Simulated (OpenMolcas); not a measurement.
# As2 (SMILES [As]#[As]) at 6 levels

Wanted: a comparison of 6 runs (HF/3-21G, B3LYP/6-31G*, B2PLYP/def2-TZVPPD, PBE/def2-TZVPPD, SVWN5/def2-TZVPPD, CCSD(T)/def2-TZVPPD) of As2. 

Program for the calculation: OpenMolcas 26.06.

1 further run of the same task is left out (set aside as unsound or not needed).

**What is known from experiment.**

The values describe the free arsenic dimer and come from reference works. For the ground state, X ¹Σg⁺, the compiled equilibrium bond length is 2.103 Å [1] and the compiled harmonic frequency ωe is 429.6 cm⁻¹ [1]. Both refer to the minimum of the potential curve, so a computed bond length and harmonic frequency can be set directly beside them.

The dissociation energy is given as 3.96 eV [1], 91 kcal/mol [3] and 91.6 kcal/mol [4], the last being an old compiled value. The three agree to within 1 kcal/mol, but reference works often draw on the same measurements, so this need not be independent confirmation. The energy is that of breaking the whole triple bond, and the separated atoms have to be computed in their spin-polarised quartet ground state.

The first ionisation potential is compiled as 9.69 eV [2]. It is a difference in total energy between cation and molecule, not an orbital energy.

The enthalpy of formation of the gas from the elements is listed as 53.30 kcal/mol at 0 K [5] and 53.1 kcal/mol at 298.15 K [5]. These are old values and later evaluations are lower, so neither is a sound benchmark. The comparison would also test the description of solid arsenic, the reference state, as much as that of the molecule.

Sources

[1] a printed reference work, on molecular orbitals and spectroscopic parameters of dimers
[2] a printed reference work, on ionic radii, ionisation potentials and electron affinities
[3] a printed reference work, on polar covalent bond energies of small molecules
[4] a printed reference work, on covalent bond energies and electronegativity of elements
[5] a printed reference work, on standard thermochemical data for arsenic and barium compounds

This is context; the session makes no direct comparison.

## 1. The molecule

The species is As2 (2 atoms), meant as a singlet with charge 0. As SMILES, `[As]#[As]`. Geometry: relaxed at PBE0-D4/def2-TZVP.

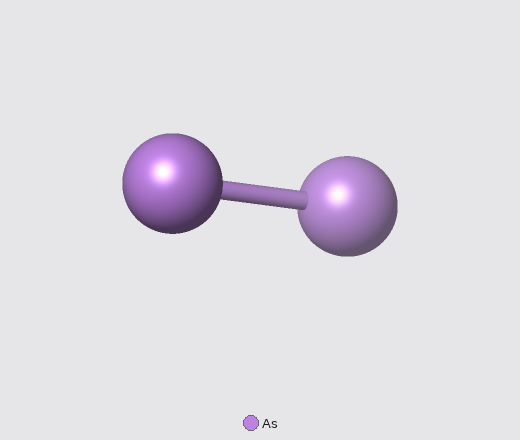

Viewed from a chosen angle; arsenic purple.

## 2. Energy and gradient at HF/3-21G (run 1)

mol.input reads:

```
* As2 Hartree-Fock

&GATEWAY
 BASLIB=$CurrDir
 COORD
 2
 angstrom
 As       0.000000       0.000000       0.002480
 As       0.000000       0.000000       2.091490
 BASIS=3-21G
 GROUP=NoSym

&SEWARD

&SCF
 THRESHOLDS=1e-10 1e-07 1e-07 1e-05
 PRORBITALS=1 2

&ALASKA
```

The basis set 3-21G is read from a file made from the Basis Set Exchange's data (not shown).

Launch:

```bash
$ export MOLCAS_MEM=1860
$ pymolcas mol.input > mol.log
```

The log of the run:

```text
--- Start Module: gateway ---
[...]
--- Stop Module: gateway /rc=_RC_ALL_IS_WELL_ ---
[...]
      Basis functions           44
[...]
--- Start Module: scf ---
[...]
       Convergence after   8 Iterations
[...]
::    Total SCF energy                              -4446.8442194644
[...]
      Total spin, S                                     0.0000000000
[...]
      Total electronic charge=   66.000000
      Total            charge=   -0.000000
[...]
      Dipole Moment (debye):
      Origin of the operator (angstrom)=    0.0000    0.0000    1.0470
                   X= -4.8425E-15               Y=  1.3528E-14               Z= -9.8767E-12           Total=  9.8767E-12
      Quadrupole Moment (debye*angstrom):
[...]
--- Stop Module: scf /rc=_RC_ALL_IS_WELL_ ---
--- Start Module: alaska ---
[...]
 *              Molecular gradients               *
 **************************************************
  Irreducible representation: a
 ------------------------------------------------------------------------------------------
                              X                       Y                       Z
 ------------------------------------------------------------------------------------------
  AS1               8.60383780153897E-16    1.95024889625276E-15    1.87355463013006E-02
  AS2              -8.60383780153909E-16   -1.95024889625281E-15   -1.87355463013006E-02
 ------------------------------------------------------------------------------------------
--- Stop Module: alaska /rc=_RC_ALL_IS_WELL_ ---
[...]
```

Wall time 2.3 s (1 thread of Intel Xeon Platinum 8375C at 2.90GHz (Ice Lake), shared host); peak memory 0.38 GiB.

## 3. Energy and gradient at B3LYP/6-31G(d) (spherical functions) (run 2)

mol.inp reads:

```
* As2 Kohn-Sham DFT
>>> EXPORT MOLCAS_PRINT=2
&GATEWAY
BasLib
$CurrDir
Coord
2
angstrom
As       0.000000       0.000000       0.002480
As       0.000000       0.000000       2.091490
Basis
6-31Gs
Group
NoSym
&SEWARD
GridInput
Grid=UltraFine
End of Grid
&SCF
KSDFT
B3LYP
Thresholds
1e-10 1e-07 1e-07 1e-05
PrOrbitals
1 1
&ALASKA
```

The basis set 6-31G* is read from a file made from the Basis Set Exchange's data (not shown).

Launch:

```bash
$ export MOLCAS_MEM=1860
$ pymolcas mol.inp > mol.log
```

The log of the run:

```text
--- Start Module: gateway ---
[...]
--- Stop Module: gateway /rc=_RC_ALL_IS_WELL_ ---
[...]
      Basis functions           64
[...]
--- Start Module: scf ---
[...]
       Convergence after  11 Iterations
[...]
::    Total KS-DFT energy                           -4471.2646478089
[...]
      Total spin, S                                     0.0000000000
[...]
      Total electronic charge=   66.000000
      Total            charge=   -0.000000
[...]
      Dipole Moment (debye):
      Origin of the operator (angstrom)=    0.0000    0.0000    1.0470
                   X=  2.4636E-15               Y=  1.4248E-14               Z= -1.6529E-08           Total=  1.6529E-08
      Quadrupole Moment (debye*angstrom):
[...]
--- Stop Module: scf /rc=_RC_ALL_IS_WELL_ ---
[...]
--- Start Module: alaska ---
[...]
 *              Molecular gradients               *
 **************************************************
  Irreducible representation: a
 ------------------------------------------------------------------------------------------
                              X                       Y                       Z
 ------------------------------------------------------------------------------------------
  AS1              -4.75137730781116E-16    2.39187127516193E-16    1.68337024024510E-02
  AS2               4.70367241222179E-16   -2.39024629952815E-16   -1.68337024024510E-02
 ------------------------------------------------------------------------------------------
--- Stop Module: alaska /rc=_RC_ALL_IS_WELL_ ---
[...]
```

Wall time 12 s (1 thread of Intel Xeon Platinum 8375C at 2.90GHz (Ice Lake), shared host); peak memory 0.59 GiB.

Runs 3 to 5 aren't shown in full; the table further down has their settings and results.

## 4. A single-point energy at CCSD(T)/def2-TZVPPD (Cholesky decomposition) (run 6)

test.inp reads:

```
* As2 CCSD(T)
&GATEWAY
BASLIB = $CurrDir
BASISSET
As.def2-TZVPPD....
As1 0.000000 0.000000 0.002480 angstrom
As2 0.000000 0.000000 2.091490 angstrom
End of Basis
&SEWARD
HIGH
&SCF
THRESHOLDS = 1e-10 1e-07 1e-07 1e-05
PRORBITALS = 0
&CHCC
FROZEN = 18
THRESHOLD = 1e-08
MAXITERATIONS = 80
&CHT3
FROZEN = 18
```

The basis set def2-TZVPPD is read from a file made from the Basis Set Exchange's data (not shown).

Launch:

```bash
$ export MOLCAS_MEM=1860
$ pymolcas test.inp > test.log
```

The log of the run:

```text
--- Start Module: gateway ---
[...]
--- Stop Module: gateway /rc=_RC_ALL_IS_WELL_ ---
[...]
      Basis functions          108
[...]
       Convergence after  11 Iterations
[...]
::    Total SCF energy                              -4468.4090799135
[...]
      Total spin, S                                     0.0000000000
[...]
      Total electronic charge=   66.000000
      Total            charge=   -0.000000
[...]
      Dipole Moment (debye):
      Origin of the operator (angstrom)=    0.0000    0.0000    1.0470
                   X= -6.4450E-14               Y=  9.2666E-14               Z=  7.7307E-08           Total=  7.7307E-08
      Quadrupole Moment (debye*angstrom):
[...]
--- Start Module: chcc ---
[...]
--- Stop Module: chcc /rc=_RC_ALL_IS_WELL_ ---
[...]
--- Start Module: cht3 ---
[...]
--- Stop Module: cht3 /rc=_RC_ALL_IS_WELL_ ---
[...]
```

Run time: 6 min. Hardware: 1 thread of Intel Xeon Platinum 8375C at 2.90GHz (Ice Lake), shared host; peak memory 0.18 GiB.

## 5. The series

| run | level | integration grid | task | energy (Eh) | dipole moment (D) of the reference | HOMO energy (eV) | LUMO energy (eV) | wall time |
| --- | --- | --- | --- | --- | --- | --- | --- | --- |
| 1 | HF/3-21G | – | gradient | -4446.844219 | 0.00 | -9.38 | 0.26 | 2.3 s |
| 2 | B3LYP/6-31G* (spherical functions) | UltraFine | gradient | -4471.264648 | 0.00 | -7.23 | -2.80 | 12 s |
| 3 | B2PLYP/def2-TZVPPD | UltraFine | energy | -4471.029371 | 0.00 | -8.09 | -1.57 | 14 s |
| 4 | PBE/def2-TZVPPD | UltraFine | gradient | -4471.098525 | 0.00 | -6.56 | -3.36 | 27 s |
| 5 | SVWN5/def2-TZVPPD | UltraFine | gradient | -4465.226468 | 0.00 | -6.73 | -3.56 | 24 s |
| 6 | CCSD(T)/def2-TZVPPD (Cholesky decomposition) | – | energy | -4468.942209 | 0.00 | -9.30 | 0.21 | 6 min |

## 6. Outcome

| quantity | value |
| --- | --- |
| run 6: total energy | -4468.94221 Eh |
| run 6: dipole moment (mean-field density) | 0.00 D |
| run 6: HOMO energy (Hartree–Fock orbitals) | -9.30 eV |
| run 6: LUMO energy (Hartree–Fock orbitals) | 0.21 eV |
| run 6: HOMO–LUMO gap (Hartree–Fock orbitals) | 9.51 eV |
| run 6: correlation energy (18 core orbitals frozen) | -533.1 mEh |
| run 6: (T) correction | -27.45 mEh |

In words: Over runs 1, 2, 3, 4, 5 the HOMO–LUMO gap runs from 3.17 eV (SVWN5/def2-TZVPPD) to 9.64 eV (HF/3-21G). The two ends differ in method and basis. For B2PLYP the log adds the whole second-order term; the table takes 0.27 of it, as the functional is defined. Totals of different functionals can't be ranked against each other. All runs together took 7.3 min, the longest 6 min.
